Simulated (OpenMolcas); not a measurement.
**PH (SMILES [PH]), step by step**

Aim: a series of 9 runs (ROHF/cc-pVTZ, CASSCF(6,5)/cc-pVTZ, CASPT2(6,5)/cc-pVTZ, CASPT2[IPEA 0](6,5)/cc-pVTZ, SC-NEVPT2(6,5)/cc-pVTZ, PC-NEVPT2(6,5)/cc-pVTZ, MC-PDFT[tPBE](6,5)/cc-pVTZ, MC-PDFT[ftPBE](6,5)/cc-pVTZ, and more) of PH. 

Program for the calculation: OpenMolcas 26.06.

**Experimental background.**

The values here are for the free PH radical in the gas phase and its deuterated form PD, all taken from reference works. For the X ³Σ⁻ ground state, an equilibrium P–H bond length of 1.422 Å is tabulated [2]. Rotational analysis of the emission bands of ³¹P²H gives r₀ = 1.429 Å in the same state and 1.461 Å in the excited A ³Π state [3], so the bond lengthens by 0.032 Å on excitation. The r₀ values are effective lengths for the lowest vibrational level and include zero-point motion, which makes them longer than the equilibrium length by roughly 0.01 Å.

The rotational constants B₀, from the electronic emission spectrum, are 8.412 cm⁻¹ (X ³Σ⁻) and 8.025 cm⁻¹ (A ³Π) for ³¹P¹H, and 4.363 and 4.175 cm⁻¹ for the same two states of ³¹P²H [3]. Deuteration nearly halves B₀ because it almost doubles the reduced mass, while the drop from X to A in both isotopologues reflects the longer bond of the excited state. These constants also refer to the lowest vibrational level, and so lie slightly below the equilibrium constants.

The harmonic frequency ωₑ of the ground state is tabulated as 2380 cm⁻¹ [2], but this is an old value, and later measurements give about 2365 cm⁻¹. The electron affinity of the neutral radical is 1.03 eV [1].

Sources

[1] a printed reference work, on molecular dipole moments, polarizabilities and electron affinities
[2] a printed reference work, on ab initio calculations of small molecule properties
[3] a printed reference work, on spectroscopic constants of diatomic molecules

This is context; the session makes no direct comparison.

### 1 The molecule

PH has 2 atoms, charge 0, and is taken as a triplet. As SMILES, `[PH]`. The P1–H2 distance was set to 1.643 Å, away from the relaxed value.

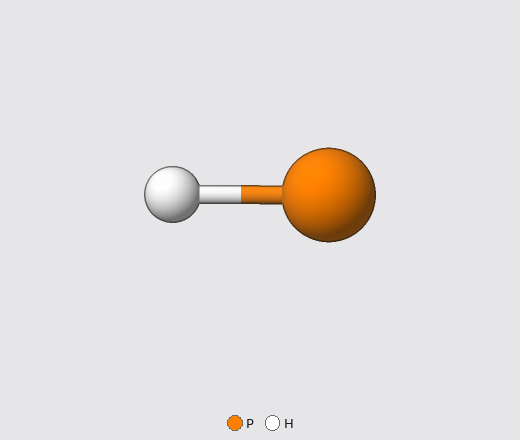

The structure, seen from a chosen angle (phosphorus orange, hydrogen white).

### 2 A single-point energy at ROHF/cc-pVTZ (run 1)

The input, step1.input:

```
* HP Hartree-Fock
&gateway
baslib
$CurrDir
coord
2
angstrom
P        0.000000       0.000000      -0.228820
H        0.000000       0.000000       1.413680
basis
cc-pVTZ
group
NoSym
&seward
&scf
uhf
spin
3
prorbitals
1 2
&rasscf
fileorb
$Project.UnaOrb
spin
3
nactel
2 0 0
inactive
7
ras2
2
outorbitals
Canonical
orblisting
Few
```

The basis set cc-pVTZ is read from a file made from the Basis Set Exchange's data (not shown).

Launch:

```
$ export MOLCAS_MEM=1860
$ pymolcas step1.input > step1.log
```

Standard output, shortened:

```text
--- Start Module: gateway ---
[...]
--- Stop Module: gateway /rc=_RC_ALL_IS_WELL_ ---
[...]
      Basis functions           48
[...]
--- Start Module: scf ---
[...]
       Convergence after  15 Iterations
[...]
::    Total SCF energy                               -341.2826621585
[...]
      Total spin, S                                     1.0088262528
[...]
--- Stop Module: scf /rc=_RC_ALL_IS_WELL_ ---
[...]
--- Start Module: rasscf ---
[...]
      Number of active orbitals                  2
[...]
      Spin quantum number                      1.0
[...]
      Active orbitals                            2
[...]
      Number of CSFs                             1
[...]
      Number of root(s) required                 1
[...]
      Convergence after  8 iterations
[...]
      printout of CI-coefficients larger than  0.05 for root  1
      energy=    -341.275639
      conf/sym  11     Coeff  Weight
             1  uu   1.00000 1.00000
      Natural orbitals and occupation numbers for root  1
      sym 1:   1.000000   1.000000
      ************************************************************************************************************************
      *                                                    Final results                                                     *
[...]
::    RASSCF root number  1 Total energy:   -341.27563928
[...]
      Total electronic charge=   16.000000
      Total            charge=   -0.000000
[...]
      Dipole Moment (debye):
      Origin of the operator (angstrom)=    0.0000    0.0000   -0.1771
                   X=  1.9952E-11               Y= -3.3721E-11               Z=  1.6269E-01           Total=  1.6269E-01
      Quadrupole Moment (debye*angstrom):
[...]
--- Stop Module: rasscf /rc=_RC_ALL_IS_WELL_ ---
[...]
```

It took 7.2 s on 1 thread of AMD EPYC 7R43 (Zen 3), shared host; peak memory 0.38 GiB.

### 3 A single-point energy at CASSCF(6,5)/cc-pVTZ (run 2)

The input, step2.inp:

```
>>> EXPORT MOLCAS_PRINT=2

&GATEWAY
 BasLib = $CurrDir
 Coord
 2
 angstrom
 P        0.000000       0.000000      -0.228820
 H        0.000000       0.000000       1.413680
 Basis = cc-pVTZ
 Group = NoSym

&SEWARD

&RASSCF
 FileOrb = $CurrDir/step1.RasOrb
 Spin = 3
 Nactel = 6 0 0
 Inactive = 5
 Ras2 = 5
 OrbListing = Few
 OrbAppear = Compact
```

The basis set cc-pVTZ is read from a file made from the Basis Set Exchange's data (not shown).

Launch:

```
$ export MOLCAS_MEM=1860
$ pymolcas step2.inp > step2.log
```

Standard output, shortened:

```text
--- Start Module: gateway ---
[...]
--- Stop Module: gateway /rc=_RC_ALL_IS_WELL_ ---
--- Start Module: seward ---
[...]
      Basis functions           48
--- Stop Module: seward /rc=_RC_ALL_IS_WELL_ ---
[...]
--- Start Module: rasscf ---
[...]
      Number of active orbitals                  5
[...]
      Spin quantum number                      1.0
[...]
      Active orbitals                            5
[...]
      Number of CSFs                            45
[...]
      Number of root(s) required                 1
[...]
      Convergence after 14 iterations
[...]
      printout of CI-coefficients larger than  0.05 for root  1
      energy=    -341.300780
      conf/sym  11111     Coeff  Weight
             1  22uu0  -0.98426 0.96878
            30  20uu2   0.14954 0.02236
      Natural orbitals and occupation numbers for root  1
      sym 1:   1.994836   1.950509   1.000000   1.000000   0.054655
      ************************************************************************************************************************
      *                                                    Final results                                                     *
[...]
::    RASSCF root number  1 Total energy:   -341.30078038
[...]
      Total electronic charge=   16.000000
      Total            charge=   -0.000000
[...]
      Dipole Moment (debye):
      Origin of the operator (angstrom)=    0.0000    0.0000   -0.1771
                   X= -2.7338E-13               Y=  3.2497E-13               Z=  2.5178E-01           Total=  2.5178E-01
      Quadrupole Moment (debye*angstrom):
[...]
--- Stop Module: rasscf /rc=_RC_ALL_IS_WELL_ ---
[...]
```

It took 5.4 s on 1 thread of AMD EPYC 7R43 (Zen 3), shared host; peak memory 0.38 GiB.

Runs 3 to 6 aren't shown in full; the table further down has their settings and results.

### 4 The energy at MC-PDFT[tPBE](6,5)/cc-pVTZ (run 7)

The input, step7.inp:

```
>>> EXPORT MOLCAS_PRINT=2

&GATEWAY
  BasLib = $CurrDir
  Coord
  2
  angstrom
  P        0.000000       0.000000      -0.228820
  H        0.000000       0.000000       1.413680
  Basis = cc-pVTZ
  Group = NoSym

&SEWARD

&RASSCF
  FileOrb = $CurrDir/step2.RasOrb
  Spin = 3
  Nactel = 6 0 0
  Inactive = 5
  Ras2 = 5
  OrbListing = Few
  OrbAppear = Compact

&MCPDFT
  KSDFT = T:PBE
```

The basis set cc-pVTZ is read from a file made from the Basis Set Exchange's data (not shown).

Launch:

```
$ export MOLCAS_MEM=1860
$ pymolcas step7.inp > step7.log
```

Standard output, shortened:

```text
--- Start Module: gateway ---
[...]
--- Stop Module: gateway /rc=_RC_ALL_IS_WELL_ ---
[...]
      Basis functions           48
[...]
--- Start Module: rasscf ---
[...]
      Number of active orbitals                  5
[...]
      Spin quantum number                      1.0
[...]
      Active orbitals                            5
[...]
      Number of CSFs                            45
[...]
      Number of root(s) required                 1
[...]
      Convergence after  4 iterations
[...]
      printout of CI-coefficients larger than  0.05 for root  1
      energy=    -341.300780
      conf/sym  11111     Coeff  Weight
             1  22uu0  -0.98426 0.96878
            30  20uu2   0.14954 0.02236
      Natural orbitals and occupation numbers for root  1
      sym 1:   1.994836   1.950509   1.000000   1.000000   0.054655
      ************************************************************************************************************************
      *                                                    Final results                                                     *
[...]
::    RASSCF root number  1 Total energy:   -341.30078038
[...]
      Total electronic charge=   16.000000
      Total            charge=   -0.000000
[...]
      Dipole Moment (debye):
      Origin of the operator (angstrom)=    0.0000    0.0000   -0.1771
                   X= -4.1971E-13               Y=  2.9516E-13               Z=  2.5178E-01           Total=  2.5178E-01
      Quadrupole Moment (debye*angstrom):
[...]
--- Stop Module: rasscf /rc=_RC_ALL_IS_WELL_ ---
[...]
--- Start Module: mcpdft ---
[...]
 ###    WARNING: Deprecation warning: KSDF should be replaced                ###
 ###    with FUNC keyword                                                    ###
 ###############################################################################
[...]
::    MCPDFT root number  1 Total energy:   -341.70317913
--- Stop Module: mcpdft /rc=_RC_ALL_IS_WELL_ ---
[...]
```

Wall time 5.4 s (1 thread of AMD EPYC 7R43 (Zen 3), shared host); peak memory 0.38 GiB.

Run 8 isn't shown in full; the table further down has it.

### 5 A single-point energy at MRCI(6,5)/cc-pVTZ (run 9)

The input, step9.inp:

```
>>> EXPORT MOLCAS_PRINT=2

&GATEWAY
 BasLib
 $CurrDir
 Coord
 2
 angstrom
 P        0.000000       0.000000      -0.228820
 H        0.000000       0.000000       1.413680
 Basis
 cc-pVTZ
 Group
 NoSym

&SEWARD

&RASSCF
 FileOrb
 $CurrDir/step2.RasOrb
 Spin
 3
 Nactel
 6 0 0
 Inactive
 5
 Ras2
 5
 OrbListing
 Few
 OrbAppear
 Compact

&MOTRA
 LumOrb
 Frozen
 5

&GUGA
 Electrons
 6
 Spin
 3
 Inactive
 0
 Active
 5
 CIAll
 1

&MRCI
 SDCI
```

The basis set cc-pVTZ is read from a file made from the Basis Set Exchange's data (not shown).

Launch:

```
$ export MOLCAS_MEM=1860
$ pymolcas step9.inp > step9.log
```

Standard output, shortened:

```text
--- Start Module: gateway ---
[...]
--- Stop Module: gateway /rc=_RC_ALL_IS_WELL_ ---
[...]
      Basis functions           48
[...]
      Number of active orbitals                  5
[...]
      Spin quantum number                      1.0
[...]
      Active orbitals                            5
[...]
      Number of CSFs                            45
[...]
      Number of root(s) required                 1
[...]
      Convergence after  4 iterations
[...]
      printout of CI-coefficients larger than  0.05 for root  1
      energy=    -341.300780
      conf/sym  11111     Coeff  Weight
             1  22uu0  -0.98426 0.96878
            30  20uu2   0.14954 0.02236
      Natural orbitals and occupation numbers for root  1
      sym 1:   1.994836   1.950509   1.000000   1.000000   0.054655
      ************************************************************************************************************************
      *                                                    Final results                                                     *
[...]
::    RASSCF root number  1 Total energy:   -341.30078038
[...]
      Dipole Moment (debye):
      Origin of the operator (angstrom)=    0.0000    0.0000   -0.1771
                   X= -4.1971E-13               Y=  2.9516E-13               Z=  2.5178E-01           Total=  2.5178E-01
      Quadrupole Moment (debye*angstrom):
[...]
      *** WARNING: Default frozen orbitals is overwritten by user input.
      *** Default values:   5
[...]
--- Start Module: guga ---
[...]
--- Stop Module: guga /rc=_RC_ALL_IS_WELL_ ---
--- Start Module: mrci ---
[...]
       (But an ACPF correction will be computed)
       USE THE DEFAULT ACPF G-VALUE GFAC=  0.33333333333333331
[...]
                      CI ENERGY:  -341.41651319
[...]
                ACPF CORRECTION:    -0.00535442
[...]
      Total electronic charge=   16.000000
      Total            charge=    0.000000
[...]
     ACPF CORRECTION:     -0.00535442
[...]
  CI State   1     Total energy:   -341.41651319     QDav:     -0.00822182     QACPF:     -0.00535442
[...]
--- Stop Module: mrci /rc=_RC_ALL_IS_WELL_ ---
[...]
```

Wall time 6.9 s (1 thread of AMD EPYC 7R43 (Zen 3), shared host); peak memory 0.38 GiB.

### 6 The series

| run | level | active rule | inactive | energy (Eh) | dipole moment (D) of the reference | wall time |
| --- | --- | --- | --- | --- | --- | --- |
| 1 | ROHF/cc-pVTZ | – | – | -341.275639 | 0.16 | 7.2 s |
| 2 | CASSCF(6,5)/cc-pVTZ | full valence | 5 | -341.300780 | 0.25 | 5.4 s |
| 3 | CASPT2(6,5)/cc-pVTZ | full valence | 5 | -341.398296 | 0.25 | 4.5 s |
| 4 | CASPT2[IPEA 0](6,5)/cc-pVTZ | full valence | 5 | -341.407475 | 0.25 | 5.1 s |
| 5 | SC-NEVPT2(6,5)/cc-pVTZ | full valence | 5 | -341.393793 | 0.25 | 4.8 s |
| 6 | PC-NEVPT2(6,5)/cc-pVTZ | full valence | 5 | -341.394693 | 0.25 | 4.5 s |
| 7 | MC-PDFT[tPBE](6,5)/cc-pVTZ | full valence | 5 | -341.703179 | 0.25 | 5.4 s |
| 8 | MC-PDFT[ftPBE](6,5)/cc-pVTZ | full valence | 5 | -341.778763 | 0.25 | 4.8 s |
| 9 | MRCI(6,5)/cc-pVTZ | full valence | 5 | -341.416513 | 0.25 | 6.9 s |

### 7 What came out

| quantity | value |
| --- | --- |
| run 9, MRCI(6,5)/cc-pVTZ: total energy | -341.41651 Eh |
| run 9, MRCI(6,5)/cc-pVTZ: dipole moment (CASSCF density) | 0.25 D |

In words: Below the ROHF energy at the same shape and in the same basis (cc-pVTZ): CASSCF(6,5) -25.1 mEh; CASPT2(6,5) -122.7 mEh; CASPT2[IPEA 0](6,5) -131.8 mEh; SC-NEVPT2(6,5) -118.2 mEh; PC-NEVPT2(6,5) -119.1 mEh; MRCI(6,5) -140.9 mEh. Active-space methods hold only the correlation inside their space unless a perturbation or CI step follows. All runs together took 49 s, the longest 7.2 s.
